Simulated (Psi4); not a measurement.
**SiF4 (silicon tetrafluoride): B2PLYP/6-311+G(d,p) (density fitting for correlation)**

Aim: the vertical ionisation energy of SiF4 (silicon tetrafluoride) at B2PLYP/6-311+G** (density fitting for correlation), from 2 runs. The job is set up through a Python script.

The results are computed with Psi4 1.11.

1 further run of the same task is left out (it didn't finish). Runs told in other sessions of the task aren't counted.

**What is known from experiment.**

The values below come from reference works and describe gaseous, tetrahedral SiF₄. The standard enthalpy of formation from the elements is −1615.0 ± 0.8 kJ/mol [1], and a second compilation gives −1614.95 ± 0.85 kJ/mol at 298.15 K [3], which is the same figure before rounding. An older value of −370 kcal/mol at 298.15 K [2] is less negative by some 16 kcal/mol, far outside those uncertainties, and is best set aside. For the Si–F bond length, 155.5 pm [7] stands beside an average of 1.561 ± 0.003 Å [8]. The usual value is close to 1.55 Å, which favours the shorter length and makes the longer one doubtful at the level of its stated uncertainty. The symmetric stretch ν₁ (A₁) is put at 800.8 cm⁻¹ [5] and 800 cm⁻¹ [6], and the antisymmetric stretch ν₃ (F₂) at 1029.6 [5], 1031 [4] and 1031.8 cm⁻¹ [6]. Of the bends, ν₂ (E) is given as 264.2 [5] and 268 cm⁻¹ [6], and ν₄ (F₂) as 388.7 [5], 389.4 [6] and 391 cm⁻¹ [4]. The widest disagreement among these frequencies is thus the 4 cm⁻¹ in ν₂, a mode that is forbidden in the infrared.

Photoelectron spectroscopy of the gas gives a Si 2p binding energy of 111.5 eV [9]. In soft X-ray absorption, Rydberg series converge to limits at 110.8 and 111.4 eV [11]; their separation of 0.6 eV matches the familiar spin–orbit splitting of Si 2p, so that they probably mark the 2p₃/₂ and 2p₁/₂ thresholds. Whether the photoelectron value is read as the 2p₃/₂ line or as the statistically weighted mean of the doublet, it lies about half an electronvolt or more above the corresponding energy from the series limits. It is the better guide to the absolute energy, because a series limit depends on the assignment and extrapolation of the series, whereas the splitting is less affected. The average dipole polarizability of the ground state is 5.45 × 10⁻²⁴ cm³ [10]. This is well above the purely electronic polarizability, roughly 3.3 × 10⁻²⁴ cm³, and the excess probably reflects the vibrational contribution of the strongly polar F₂ modes. A calculation with fixed nuclei omits that contribution and would fall far below the tabulated value.

Sources

[1] a printed reference work, on standard thermodynamic data of inorganic substances
[2] a printed reference work, on heats and free energies of formation of inorganic compounds
[3] a printed reference work, on standard thermochemical values of elements and compounds
[4] a printed reference work, on vibrational frequencies and rotational constants of small molecules
[5] a printed reference work, on vibrational frequencies of tetrahedral halogeno compounds
[6] a printed reference work, on vibrational frequencies of small polyatomic molecules
[7] a printed reference work, on bonding and geometry of period 3 fluorides
[8] a printed reference work, on bond lengths and angles of inorganic molecules
[9] a printed reference work, on core-level binding energies from photoelectron spectroscopy
[10] a printed reference work, on average electric dipole polarizabilities of molecules
[11] a printed reference work, on synchrotron absorption and photoionization spectroscopy of molecules

This is context; the session makes no direct comparison.

### 1 The system as given

SiF4: 5 atoms, total charge 0, spin state singlet. SMILES: `F[Si](F)(F)F`. The coordinates come from a PBE0-D4/def2-TZVP relaxation.

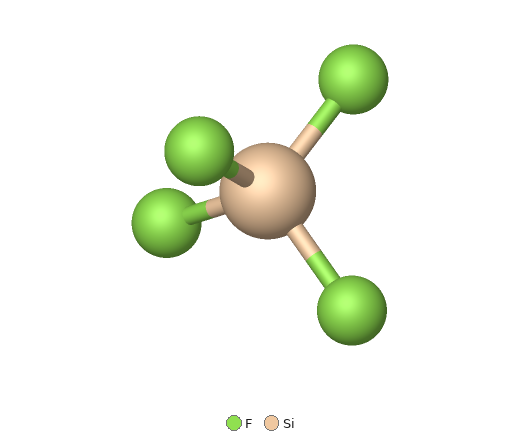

Viewed from a chosen angle; fluorine green, silicon light orange.

### 2 The energy at B2PLYP/6-311+G(d,p) (density fitting for correlation)

File f4si.xyz:

```xyz
5
F4Si
F      0.143200    -0.791930     1.338460
Si     0.000000     0.000000     0.000000
F     -1.047100     1.144420     0.181750
F     -0.477230    -0.967810    -1.129040
F      1.381130     0.615320    -0.391170
```

File job.py:

```python
import psi4

psi4.set_memory(2200000000)
psi4.set_num_threads(1)
psi4.set_output_file('f4si.out', False)

with open('f4si.xyz') as f:
    atoms = ''.join(f.readlines()[2:])
mol = psi4.geometry('0 1\n' + atoms + 'symmetry c1')

options = {'basis': '6-311+G**', 'puream': True, 'e_convergence': 1e-09, 'd_convergence': 1e-08, 'scf_type': 'pk', 'dft_radial_points': 99, 'dft_spherical_points': 590, 'num_frozen_docc': 9}
psi4.set_options(options)

e, wfn = psi4.energy("b2plyp", return_wfn=True)
print('E =', round(e, 9))
```

Started as:

```sh
$ python job.py
```

f4si.out (excerpt; [...] marks lines left out):

```text
[...]
  Running in c1 symmetry.
[...]
  Nuclear repulsion =  271.610939525492370
[...]
  Multiplicity = 1
[...]
  Nalpha       = 25
  Nbeta        = 25
[...]
    Number of basis functions: 118
[...]
   @RKS iter   1:  -688.44016569001883   -5.73501e-01   5.96512e-03 ADIIS/DIIS
[...]
   @RKS iter   9:  -688.57693088689564   -5.00222e-12   4.39380e-09 DIIS
[...]
    Orbital Energies [Eh]
    ---------------------
    Doubly Occupied:
       1A    -67.398473     2A    -25.406725     3A    -25.406724
       4A    -25.406724     5A    -25.406711     6A     -5.793681
       7A     -4.050071     8A     -4.050071     9A     -4.050070
      10A     -1.451666    11A     -1.414235    12A     -1.414232
      13A     -1.414232    14A     -0.733981    15A     -0.660118
      16A     -0.660116    17A     -0.660116    18A     -0.605613
      19A     -0.605610    20A     -0.592028    21A     -0.592027
      22A     -0.592027    23A     -0.555553    24A     -0.555553
      25A     -0.555552
[...]
  @RKS Final Energy:  -688.57693088689564
   => Energetics <=
    Nuclear Repulsion Energy =            271.6109395254923697
    One-Electron Energy =               -1498.6874887197880071
    Two-Electron Energy =                 568.6479981858299197
    DFT Exchange-Correlation Energy =     -30.1483798784298500
    Empirical Dispersion Energy =           0.0000000000000000
    VV10 Nonlocal Energy =                  0.0000000000000000
    Total Energy =                       -688.5769308868956387
[...]
 Multipole Moments:
 ------------------------------------------------------------------------------------
     Multipole            Electronic (a.u.)      Nuclear  (a.u.)        Total (a.u.)
 ------------------------------------------------------------------------------------
 L = 1.  Multiply by 2.5417464519 to convert [e a0] to [Debye]
 Dipole X            :         -0.0000033            0.0000000           -0.0000033
 Dipole Y            :         -0.0000069            0.0000000           -0.0000069
 Dipole Z            :          0.0000009           -0.0000000            0.0000009
 Magnitude           :                                                    0.0000077
[...]
```

The script printed:

```text
E = -688.871753862
```

It took 14 s on 1 thread of AMD EPYC 7R32 (Zen 2), shared host; peak memory 0.67 GiB.

### 3 The doublet cation at the same level

File run.py:

```python
import psi4

psi4.set_memory('2200 MB')
psi4.set_num_threads(1)
psi4.core.set_output_file('run.log', False)

molecule = psi4.geometry("""
1 2
F      0.143200    -0.791930     1.338460
Si     0.000000     0.000000     0.000000
F     -1.047100     1.144420     0.181750
F     -0.477230    -0.967810    -1.129040
F      1.381130     0.615320    -0.391170
symmetry c1
no_reorient
no_com
""")

psi4.set_options({
    'basis': '6-311+G**',
    'reference': 'uks',
    'puream': True,
    'e_convergence': 1e-09,
    'd_convergence': 1e-08,
    'scf_type': 'pk',
    'dft_radial_points': 99,
    'dft_spherical_points': 590,
    'num_frozen_docc': 9,
    'maxiter': 100,
})

e, wfn = psi4.energy('b2plyp', return_wfn=True)
print('E =', round(e, 9))
```

Started as:

```sh
$ python run.py
```

run.log (excerpt; [...] marks lines left out):

```text
[...]
  Running in c1 symmetry.
[...]
  Nuclear repulsion =  271.610939525492370
[...]
  Multiplicity = 2
[...]
  Nalpha       = 25
  Nbeta        = 24
[...]
    Number of basis functions: 118
[...]
   @UKS iter   1:  -687.90508043443344   -3.84157e-02   4.00644e-03 DIIS/ADIIS
[...]
   @UKS iter  46:  -687.97860145068216   -5.11591e-12   8.47799e-09 DIIS
[...]
   @S^2 Observed:                7.706813951E-01
[...]
    Orbital Energies [Eh]
    ---------------------
    Alpha Occupied:
       1A    -67.690278     2A    -25.811486     3A    -25.811464
       4A    -25.662361     5A    -25.662343     6A     -6.085126
       7A     -4.342827     8A     -4.341269     9A     -4.340078
      10A     -1.819015    11A     -1.800597    12A     -1.679674
      13A     -1.662842    14A     -1.062741    15A     -1.015306
      16A     -1.010562    17A     -0.982258    18A     -0.971620
      19A     -0.949430    20A     -0.914598    21A     -0.872240
      22A     -0.844626    23A     -0.842360    24A     -0.825467
      25A     -0.805717
    Alpha Virtual:
[...]
  @UKS Final Energy:  -687.97860145068216
   => Energetics <=
    Nuclear Repulsion Energy =            271.6109395254923697
    One-Electron Energy =               -1483.6199008749399582
    Two-Electron Energy =                 553.9480999132050556
    DFT Exchange-Correlation Energy =     -29.9177400144395413
    Empirical Dispersion Energy =           0.0000000000000000
    VV10 Nonlocal Energy =                  0.0000000000000000
    Total Energy =                       -687.9786014506821630
  UHF NO Occupations:
  HONO-2 :   23  A 1.9990256
  HONO-1 :   24  A 1.9913443
[...]
 Multipole Moments:
 ------------------------------------------------------------------------------------
     Multipole            Electronic (a.u.)      Nuclear  (a.u.)        Total (a.u.)
 ------------------------------------------------------------------------------------
 L = 1.  Multiply by 2.5417464519 to convert [e a0] to [Debye]
 Dipole X            :         -0.4433753            0.0000000           -0.4433753
 Dipole Y            :          0.1730233           -0.0000000            0.1730233
 Dipole Z            :          0.7456765           -0.0000000            0.7456765
 Magnitude           :                                                    0.8846198
[...]
```

On the terminal:

```text
E = -688.283367974
```

Run time: 75 s. Hardware: 1 thread of AMD EPYC 7R32 (Zen 2), shared host; peak memory 0.68 GiB.

### 4 Results

At B2PLYP/6-311+G** (density fitting for correlation), 9 core orbitals frozen:

```
                                                                quantity          value
                                              singlet SiF4: total energy  -688.87175 Eh
                         singlet SiF4: HOMO energy (SCF part's orbitals)      -15.12 eV
                         singlet SiF4: LUMO energy (SCF part's orbitals)        0.20 eV
                       singlet SiF4: HOMO–LUMO gap (SCF part's orbitals)       15.32 eV
                                            doublet cation: total energy  -688.28337 Eh
doublet cation: HOMO energy (SCF part's orbitals) (highest over α and β)      -21.54 eV
 doublet cation: LUMO energy (SCF part's orbitals) (lowest over α and β)      -17.46 eV
                                                    doublet cation: ⟨S²⟩          0.771
                      vertical ionisation energy (to the doublet cation)      16.011 eV
```

In words: Removing an electron at fixed nuclei costs 16.01 eV (369 kcal/mol). The negative HOMO energy of the first species, 15.12 eV, lies 0.89 eV below that difference.
